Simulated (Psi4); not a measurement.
# SiCl4 (silicon tetrachloride) at SVWN5/cc-pVDZ

What is the energy change on altering one bond length of SiCl4 (silicon tetrachloride) at SVWN5/cc-pVDZ? 

Program for the calculation: Psi4 1.11.

12 further runs of the same task are left out: 12 that didn't finish.

**Experimental background.**

Silicon tetrachloride is a tetrahedral molecule, described here mainly in the gas phase by values compiled in reference works, which serve for orientation rather than as fine tests. The Si–Cl bond length is 202.0 pm [5].

Photoelectron spectroscopy of the valence shell gives an adiabatic ionisation energy of 11.79 ± 0.01 eV for the 1t₁ orbital [1]. The vertical value for the same orbital is 12.12 ± 0.02 eV [1], which is 0.33 eV higher, so the two should not be interchanged in a comparison. Further vertical energies include 13.03 ± 0.03 eV for 3t₂, 15.27 ± 0.01 eV for 2t₂ and 18.10 ± 0.02 eV for 2a₁ [1].

In the core region, the Si 2p binding energy of the gas is 110.3 eV, also from photoelectron spectroscopy [7]. Spin–orbit coupling, absent from a scalar-relativistic calculation, places 2p₃/₂ roughly 0.2 eV below the weighted mean of the Si 2p level and 2p₁/₂ roughly 0.4 eV above it.

The compiled vibrational frequencies, which probably come from Raman spectra of the liquid, are 150 cm⁻¹ for the doubly degenerate bend, 221 cm⁻¹ for the triply degenerate bend and 424 cm⁻¹ for the symmetric stretch [8]. For the triply degenerate stretch the same compilation gives 608 cm⁻¹ [8], an older value that is low beside the usual gas-phase one near 620 cm⁻¹.

The enthalpy of formation of the gas from the elements is tabulated as −657.0 kJ/mol [2] and as −662.75 kJ/mol [3], a difference of 5.75 kJ/mol. An older compiled value at 298.15 K, −150 ± 1 kcal/mol [4], is about 30 to 35 kJ/mol less negative than these, well outside its stated uncertainty, and is doubtful.

The tabulated mean Si–Cl bond energy is 381 kJ/mol [6], which is low beside the mean of roughly 400 kJ/mol that follows from the first two formation enthalpies above. It is also well below the energy needed to remove the first chlorine atom from SiCl₄ and is not to be compared with a calculated first dissociation energy.

Sources

[1] a printed reference work, on photoelectron ionization energies of small inorganic molecules
[2] a printed reference work, on standard thermodynamic data of inorganic and organic substances
[3] a printed reference work, on thermochemical and exergy tables of inorganic chemicals
[4] a printed reference work, on thermodynamic tables of gaseous halides and elements
[5] a printed reference work, on bond lengths and angles of period 3 molecules
[6] a printed reference work, on properties and production of silicon halides
[7] a printed reference work, on core-level binding energies from photoelectron spectroscopy
[8] a printed reference work, on molecular constants of gaseous chlorine compounds

This is context; the session makes no direct comparison.

### 1 Starting point

SiCl4: 5 atoms, total charge 0, spin state singlet. SMILES: `Cl[Si](Cl)(Cl)Cl`. Geometry: relaxed at PBE0-D4/def2-TZVP.

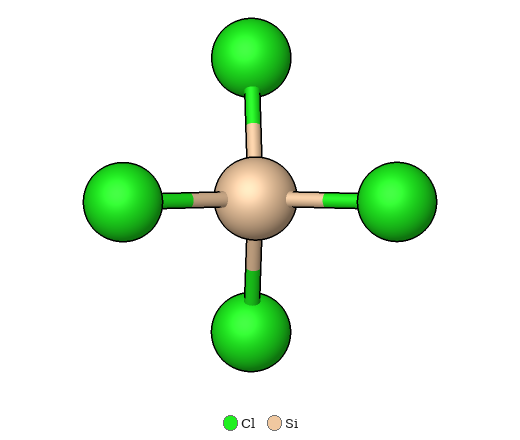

Viewed from a chosen angle; chlorine green, silicon light orange.

### 2 Energy and gradient at SVWN5/cc-pVDZ

calc.inp reads:

```
memory 1600 MB

molecule geom {
  0 1
  Cl    -0.962600    -0.087600     1.762300
  Si     0.010000    -0.014700    -0.008300
  Cl     1.655400    -1.185900     0.078100
  Cl    -1.212100    -0.676900    -1.476100
  Cl     0.559300     1.891400    -0.397500
  symmetry c1
  no_reorient
  no_com
}

set basis cc-pVDZ
set puream true
set e_convergence 1e-09
set d_convergence 1e-08
set scf_type pk
set dft_radial_points 99
set dft_spherical_points 590

e, wfn = gradient('scf', dft_functional={"name": "SVWN5", "x_functionals": {"LDA_X": {}}, "c_functionals": {"LDA_C_VWN": {}}}, return_wfn=True)
oeprop(wfn, 'DIPOLE', 'MAYER_INDICES', 'WIBERG_LOWDIN_INDICES')
print_variables()
```

On the command line:

```bash
$ psi4 calc.inp calc.out -n 1
```

calc.out:

```text
[...]
  Running in c1 symmetry.
[...]
  Nuclear repulsion =  527.177977359409056
[...]
  Multiplicity = 1
[...]
  Nalpha       = 41
  Nbeta        = 41
[...]
    Number of basis functions: 90
[...]
   @RKS iter   1: -2123.35330122227606    3.49996e-01   4.11825e-03 DIIS/ADIIS
[...]
   @RKS iter   9: -2123.43096381770556    4.54747e-13   1.38045e-09 DIIS
[...]
    Orbital Energies [Eh]
    ---------------------
    Doubly Occupied:
       1A   -100.334118     2A   -100.334115     3A   -100.334110
       4A   -100.334108     5A    -65.271677     6A     -9.164876
       7A     -9.164777     8A     -9.164772     9A     -9.164769
      10A     -7.022694    11A     -7.022690    12A     -7.022686
      13A     -7.022677    14A     -7.014777    15A     -7.014777
      16A     -7.014773    17A     -7.014772    18A     -7.014768
      19A     -7.014768    20A     -7.014764    21A     -7.014762
      22A     -5.158546    23A     -3.600425    24A     -3.600425
      25A     -3.600425    26A     -0.825242    27A     -0.775884
      28A     -0.775877    29A     -0.775872    30A     -0.510834
      31A     -0.413969    32A     -0.413965    33A     -0.413963
      34A     -0.338464    35A     -0.338463    36A     -0.328933
[...]
  @RKS Final Energy: -2123.43096381770556
   => Energetics <=
    Nuclear Repulsion Energy =            527.1779773594090557
    One-Electron Energy =               -3993.3337642481546936
    Two-Electron Energy =                1469.6569815436375848
    DFT Exchange-Correlation Energy =    -126.9321584725975782
    Empirical Dispersion Energy =           0.0000000000000000
    VV10 Nonlocal Energy =                  0.0000000000000000
    Total Energy =                      -2123.4309638177055604
[...]
  -Total Gradient:
     Atom            X                  Y                   Z
    ------   -----------------  -----------------  -----------------
       1        0.005135696758     0.000380979558    -0.009349859027
       2       -0.000009486659     0.000010149203     0.000014636529
       3       -0.008660199855     0.006158466971    -0.000454368133
       4        0.006440778089     0.003483724908     0.007741000801
       5       -0.002888812705    -0.010043893050     0.002050073694
[...]
 Multipole Moments:
 ------------------------------------------------------------------------------------
     Multipole            Electronic (a.u.)      Nuclear  (a.u.)        Total (a.u.)
 ------------------------------------------------------------------------------------
 L = 1.  Multiply by 2.5417464519 to convert [e a0] to [Debye]
 Dipole X            :         -1.5496150            1.5495754           -0.0000396
 Dipole Y            :          2.2844154           -2.2843009            0.0001144
 Dipole Z            :          1.2862021           -1.2861476            0.0000545
 Magnitude           :                                                    0.0001328
[...]
```

Wall time 83 s (1 thread of AMD EPYC 9R14 (Zen 4), shared host); peak memory 0.58 GiB.

### 3 The distorted shape

input.in reads:

```
memory 1600 MB

molecule geom {
  0 1
  Cl    -1.621766    -2.374939     2.229344
  Si    -0.649166    -2.302039     0.458744
  Cl     0.996234    -3.473239     0.545144
  Cl    -1.871266    -2.964239    -1.009056
  Cl     0.559300     1.891400    -0.397500
  symmetry c1
}

set globals {
  basis                cc-pVDZ
  puream               true
  e_convergence        1e-09
  d_convergence        1e-06
  scf_type             pk
  dft_radial_points    99
  dft_spherical_points 590
  level_shift          0.3
  level_shift_cutoff   1e-09
  maxiter              150
}

E, wfn = gradient("scf", dft_functional={"name": "SVWN5", "x_functionals": {"LDA_X": {}}, "c_functionals": {"LDA_C_VWN": {}}}, return_wfn=True)
oeprop(wfn, "WIBERG_LOWDIN_INDICES", "MULLIKEN_CHARGES", "QUADRUPOLE", title="SCF")
print_variables()
```

On the command line:

```bash
$ psi4 -i input.in -o input.out -n 1
```

input.out:

```text
[...]
  Running in c1 symmetry.
[...]
  Nuclear repulsion =  438.174539509258523
[...]
  Multiplicity = 1
[...]
  Nalpha       = 41
  Nbeta        = 41
[...]
    Number of basis functions: 90
[...]
   @RKS iter   1: -2123.02816645621988    2.36358e-01   5.24055e-03 DIIS/ADIIS/SHIFT
[...]
   @RKS iter 117: -2123.25677719467376   -9.24501e-10   9.62237e-07 DIIS/SHIFT
[...]
  @RKS Final Energy: -2123.25677719467376
   => Energetics <=
    Nuclear Repulsion Energy =            438.1745395092585227
    One-Electron Energy =               -3814.4711696176682381
    Two-Electron Energy =                1379.7931682433622882
    DFT Exchange-Correlation Energy =    -126.7533153296262185
    Empirical Dispersion Energy =           0.0000000000000000
    VV10 Nonlocal Energy =                  0.0000000000000000
    Total Energy =                      -2123.2567771946737594
[...]
  -Total Gradient:
     Atom            X                  Y                   Z
    ------   -----------------  -----------------  -----------------
       1        0.003944053780    -0.005122274941    -0.008947804320
       2       -0.001718208259    -0.005921368496     0.001226527969
       3       -0.010943174313     0.001112067568     0.000646581355
       4        0.005354827109    -0.001771806744     0.009472423845
       5        0.003371069821     0.011697655624    -0.002388532387
[...]
 Multipole Moments:
 ------------------------------------------------------------------------------------
     Multipole            Electronic (a.u.)      Nuclear  (a.u.)        Total (a.u.)
 ------------------------------------------------------------------------------------
 L = 1.  Multiply by 2.5417464519 to convert [e a0] to [Debye]
 Dipole X            :         -0.6133840           -0.1035698           -0.7169538
 Dipole Y            :         -2.1283015           -0.3593609           -2.4876623
 Dipole Z            :          0.4346308            0.0733831            0.5080139
 Magnitude           :                                                    2.6382882
 L = 2.  Multiply by 1.3450342976 to convert [e a0^2] to [Debye ang]
 Quadrupole XX       :       -441.7831751          395.6427954          -46.1403796
 Quadrupole XY       :       -229.2517980          225.1158723           -4.1359256
[...]
  Mulliken Charges: (a.u.)
   Center  Symbol    Alpha    Beta     Spin     Total
       1    CL     8.51052  8.51052  0.00000 -0.02103
       2    SI     6.80884  6.80884  0.00000  0.38233
       3    CL     8.51053  8.51053  0.00000 -0.02107
       4    CL     8.51053  8.51053  0.00000 -0.02106
       5    CL     8.65958  8.65958  0.00000 -0.31916
   Total alpha = 41.00000, Total beta = 41.00000, Total charge =  0.00000
  Wiberg Bond Indices using Orthogonal Lowdin Orbitals:
[...]
```

Wall time 84 s (1 thread of AMD EPYC 9R14 (Zen 4), shared host); peak memory 0.56 GiB.

### 4 Summary of results

At SVWN5/cc-pVDZ:

| quantity | value |
| --- | --- |
| first shape: total energy | -2123.43096 Eh |
| first shape: dipole moment | 0.00 D |
| first shape: HOMO energy | -8.12 eV |
| first shape: LUMO energy | -1.73 eV |
| first shape: HOMO–LUMO gap | 6.40 eV |
| first shape: largest force on an atom | 0.549 eV/Å |
| distorted shape: total energy | -2123.25678 Eh |
| distorted shape: dipole moment | 6.71 D |
| distorted shape: HOMO energy | -5.98 eV |
| distorted shape: largest force on an atom | 0.638 eV/Å |
| energy change with the Si2–Cl5 bond stretched from 2.021 to 4.447 Å | 4.740 eV |

What this shows: One bond (distorted shape) is far stretched, which a spin-restricted single reference describes badly; a broken-symmetry solution may lie lower. With the Si2–Cl5 bond stretched from 2.021 to 4.447 Å the energy rises by 4.74 eV (457 kJ/mol). The first shape isn't relaxed at this level, so the change isn't measured from a minimum. A restricted reference can't describe the breaking bond well at this length. The largest force (first shape) is 0.55 eV/Å: the shape isn't a stationary point for this species at this level. Mulliken charges (distorted shape) run from -0.32 on Cl5 to +0.38 on Si2.
